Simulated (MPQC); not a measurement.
**B2 (SMILES B#B) at 4 levels**

We compute a comparison of 4 runs (UHF/def2-SVP, UB3LYP/6-31G*, UPBE0/def2-SVP, UB3LYP/cc-pVTZ) of B2. 

The calculation is run with MPQC 2.3.1.

**Experimental background.**

Diboron, B₂: measured properties of the free molecule

The values refer to gaseous B₂ in its triplet ground state, X ³Σg⁻, and all are taken from reference works. The bond length is given as 1.59 Å [1] and, for the equilibrium distance, as 1.589 Å [2]; the two agree to within rounding. The rotational constant Bₑ, from electronic spectroscopy, is 1.212 cm⁻¹ [4]. With the mass of ¹¹B it corresponds to the same bond length, so it is best compared with a calculation for ¹¹B₂. The harmonic stretching wavenumber ωₑ is 1051.3 cm⁻¹, also from electronic spectroscopy [4], and appears elsewhere as 1051 cm⁻¹ [3]. Anharmonicity has been removed from it, so its counterpart is a computed harmonic wavenumber, not a computed fundamental.

The bond strength is known much less closely. A bond enthalpy of 290 kJ/mol is given for B₂ → 2 B [5], a rounded textbook figure. Two older values are a dissociation energy of 3.0 ± 0.5 eV [1], which is also about 290 kJ/mol, and a D₀ of 276 ± 21 kJ/mol [6]. The three agree within the stated uncertainties, which are too wide to discriminate between calculations of good quality.

Sources

[1] a printed reference work, on molecular orbitals and bonding in diatomic molecules
[2] a printed reference work, on semiempirical orbital calculations compared with observed diatomic molecules
[3] a printed reference work, on vibrational spectra of diatomic molecules
[4] a printed reference work, on spectroscopic constants of diatomic molecules
[5] a printed reference work, on molecular orbitals of second-row diatomic molecules
[6] a printed reference work, on spatial-energy parameters and molecular dissociation energies

This is context; the session makes no direct comparison.

## (1) Starting point

B2: 2 atoms, total charge 0, spin state triplet. As SMILES, `B#B`. The shape is that of a GFN2-xTB optimisation.

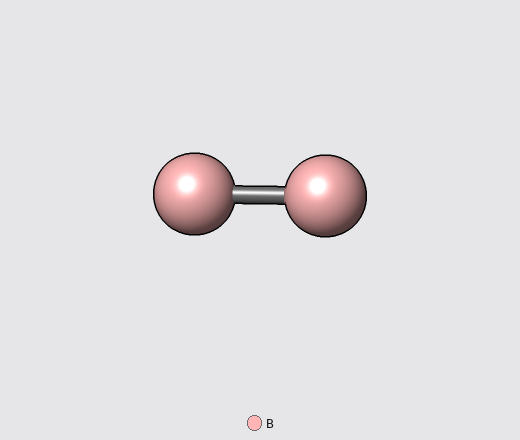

Viewed from a chosen angle; boron pink.

## (2) Energy and gradient at UHF/def2-SVP (run 1)

run.in reads:

```
% B2
molecule<Molecule>: (
  symmetry = c1
  unit = angstrom
  { atoms geometry } = {
    B  [ 0.000000     0.000000     0.000000 ]
    B  [ 0.000000     0.000000     1.405120 ]
  }
)
basis<GaussianBasisSet>: (
  name = "def2-SVP"
  molecule = $:molecule
  basisdir = "."
  puream = yes
)
mpqc: (
  checkpoint = no
  savestate = no
  restart = no
  do_energy = yes
  do_gradient = yes
  optimize = no
  mole<UHF>: (
    molecule = $:molecule
    basis = $:basis
    total_charge = 0
    multiplicity = 3
    memory = 1000000000
    print_evals = yes
    print_npa = yes
    maxiter = 120
    value_accuracy = 1e-08
    guess_wavefunction<UHF>: (
      molecule = $:molecule
      total_charge = 0
      multiplicity = 3
      memory = 1000000000
      value_accuracy = 1e-3
      basis<GaussianBasisSet>: (
        name = "3-21G"
        molecule = $:molecule
      )
    )
  )
)
```

The basis set def2-SVP is read from a file made from the Basis Set Exchange's data (not shown).

Launch:

```bash
mpqc -o run.out run.in
```

What it wrote:

```text
MPQC: Massively Parallel Quantum Chemistry
[...]
      USCF::init: total charge = 0
[...]
      iter     1 energy =  -47.7724222885 delta = 2.23525e-01
[...]
  <S^2>      = 2.095523
  total scf energy =  -48.9860465326
[...]
Value of the MolecularEnergy:  -48.9860465326
  Gradient of the MolecularEnergy:
      1    0.0000000000
      2    0.0000000000
      3    0.0603454189
      4   -0.0000000000
      5   -0.0000000000
      6   -0.0603454189
  Function Parameters:
    value_accuracy    = 5.610643e-09 (1.000000e-08) (computed)
    gradient_accuracy = 5.610643e-07 (1.000000e-06) (computed)
    hessian_accuracy  = 0.000000e+00 (1.000000e-04)
[...]
      symmetry = c1
[...]
      nbasis = 28
[...]
    nalpha = 6
    nbeta = 4
[...]
```

It took 0.16 s on 1 thread of Arm Neoverse V1, shared host.

## (3) Energy and forces at UB3LYP/6-31G(d) (spherical functions) (run 2)

run.in reads:

```
% emacs should use -*- KeyVal -*- mode
molecule<Molecule>: (
    symmetry = c1
    unit = bohr
    { atoms geometry } = {
        B  [ 0.00000000     0.00000000     0.00000000 ]
        B  [ 0.00000000     0.00000000     2.65529197 ]
    }
)
basis<GaussianBasisSet>: (
    name = "6-31G*"
    molecule = $:molecule
    basisdir = "."
    puream = yes
)
mpqc: (
    checkpoint = no
    savestate = no
    restart = no
    do_energy = yes
    do_gradient = yes
    optimize = no
    mole<UKS>: (
        molecule = $:molecule
        basis = $:basis
        total_charge = 0
        multiplicity = 3
        memory = 1000000000
        print_evals = yes
        print_npa = yes
        maxiter = 120
        value_accuracy = 1e-08
        functional<StdDenFunctional>: ( name = "B3LYP" )
        integrator<RadialAngularIntegrator>: ( grid = xfine )
        guess_wavefunction<UHF>: (
            molecule = $:molecule
            total_charge = 0
            multiplicity = 3
            memory = 1000000000
            value_accuracy = 1e-3
            basis<GaussianBasisSet>: (
                name = "STO-3G"
                molecule = $:molecule
            )
        )
    )
)
```

The basis set 6-31G* is read from a file made from the Basis Set Exchange's data (not shown).

Launch:

```bash
mpqc run.in > run.out
```

What it wrote:

```text
MPQC: Massively Parallel Quantum Chemistry
[...]
      USCF::init: total charge = 0
[...]
      iter     1 energy =  -47.8128605693 delta = 4.63404e-01
[...]
  Integrated electron density error = 0.000052176418
  iter     1 energy =  -49.2398893519 delta = 1.62478e-01
  Integrated electron density error = 0.000051196572
  iter     2 energy =  -49.3367329165 delta = 3.00323e-02
[...]
  Integrated electron density error = 0.000000004105
  iter    17 energy =  -49.3418281159 delta = 6.57222e-08
  Integrated electron density error = 0.000000004105
  iter    18 energy =  -49.3418281159 delta = 3.15553e-08
  Integrated electron density error = 0.000000004106
  iter    19 energy =  -49.3418281159 delta = 1.06636e-08
[...]
  <S^2>      = 2.017911
  total scf energy =  -49.3418281159
[...]
  Integrated electron density error = 0.000000002733
  Total Gradient:
[...]
Value of the MolecularEnergy:  -49.3418281159
  Gradient of the MolecularEnergy:
      1   -0.0000000001
      2   -0.0000000002
      3    0.0554599565
      4    0.0000000001
      5    0.0000000002
      6   -0.0554599565
  Unrestricted Kohn-Sham (UKS) Parameters:
    Function Parameters:
      value_accuracy    = 4.825814e-09 (1.000000e-08) (computed)
      gradient_accuracy = 4.825814e-07 (1.000000e-06) (computed)
      hessian_accuracy  = 0.000000e+00 (1.000000e-04)
[...]
        symmetry = c1
[...]
        nbasis = 28
[...]
      nalpha = 6
      nbeta = 4
[...]
```

It took 4.8 s on 1 thread of Arm Neoverse V1, shared host.

Run 3 isn't shown in full; the table further down has it.

## (4) Energy and forces at UB3LYP/cc-pVTZ (run 4)

Edit run.in of step 3 so:

```diff
@@ -1,8 +1,8 @@
-% emacs should use -*- KeyVal -*- mode
+% B2
 molecule<Molecule>: (
     symmetry = c1
-    unit = bohr
+    unit = angstrom
     { atoms geometry } = {
-        B  [ 0.00000000     0.00000000     0.00000000 ]
-        B  [ 0.00000000     0.00000000     2.65529197 ]
+        B  [ 0.000000     0.000000     0.000000 ]
+        B  [ 0.000000     0.000000     1.405120 ]
     }
@@ -10,3 +10,3 @@
 basis<GaussianBasisSet>: (
-    name = "6-31G*"
+    name = "cc-pVTZ"
     molecule = $:molecule
```

The basis set cc-pVTZ is read from a file made from the Basis Set Exchange's data (not shown).

Launch:

```bash
mpqc -o run.out run.in
```

What it wrote:

```text
MPQC: Massively Parallel Quantum Chemistry
[...]
      USCF::init: total charge = 0
[...]
      iter     1 energy =  -47.8128606179 delta = 4.63894e-01
[...]
  Integrated electron density error = -0.000035154201
  iter     1 energy =  -49.2448734243 delta = 1.17036e-01
  Integrated electron density error = -0.000033435569
  iter     2 energy =  -49.3536939938 delta = 3.51518e-02
[...]
  Integrated electron density error = 0.000000019971
  iter    19 energy =  -49.3625733106 delta = 4.45087e-08
  Integrated electron density error = 0.000000019970
  iter    20 energy =  -49.3625733106 delta = 2.43784e-08
  Integrated electron density error = 0.000000019970
  iter    21 energy =  -49.3625733106 delta = 1.05644e-08
[...]
  <S^2>      = 2.018453
  total scf energy =  -49.3625733106
[...]
  Integrated electron density error = 0.000000021127
  Total Gradient:
[...]
Value of the MolecularEnergy:  -49.3625733106
  Gradient of the MolecularEnergy:
      1   -0.0000000000
      2    0.0000000001
      3    0.0477261307
      4    0.0000000000
      5   -0.0000000001
      6   -0.0477261307
  Unrestricted Kohn-Sham (UKS) Parameters:
    Function Parameters:
      value_accuracy    = 4.966607e-09 (1.000000e-08) (computed)
      gradient_accuracy = 4.966607e-07 (1.000000e-06) (computed)
      hessian_accuracy  = 0.000000e+00 (1.000000e-04)
[...]
        symmetry = c1
[...]
        nbasis = 60
[...]
      nalpha = 6
      nbeta = 4
[...]
```

Wall time 23 s (1 thread of Arm Neoverse V1, shared host); peak memory 0.23 GiB.

## (5) The series

| run | level | starting guess | integration grid | energy (Eh) | ⟨S²⟩ | largest force (eV/Å) | wall time |
| --- | --- | --- | --- | --- | --- | --- | --- |
| 1 | UHF/def2-SVP | 3-21G | – | -48.986047 | 2.096 | 3.103 | 0.16 s |
| 2 | UB3LYP/6-31G* (spherical functions) | STO-3G | xfine | -49.341828 | 2.018 | 2.852 | 4.8 s |
| 3 | UPBE0/def2-SVP | STO-2G | xfine | -49.226983 | 2.024 | 3.424 | 5.4 s |
| 4 | UB3LYP/cc-pVTZ | STO-3G | xfine | -49.362573 | 2.018 | 2.454 | 23 s |

## (6) Summary of results

| quantity | value |
| --- | --- |
| run 4: total energy | -49.36257 Eh |
| run 4: ⟨S²⟩ | 2.018 |
| run 4: largest force on an atom | 2.454 eV/Å |

Totals of different functionals can't be ranked against each other. All runs together took 34 s, the longest 23 s.
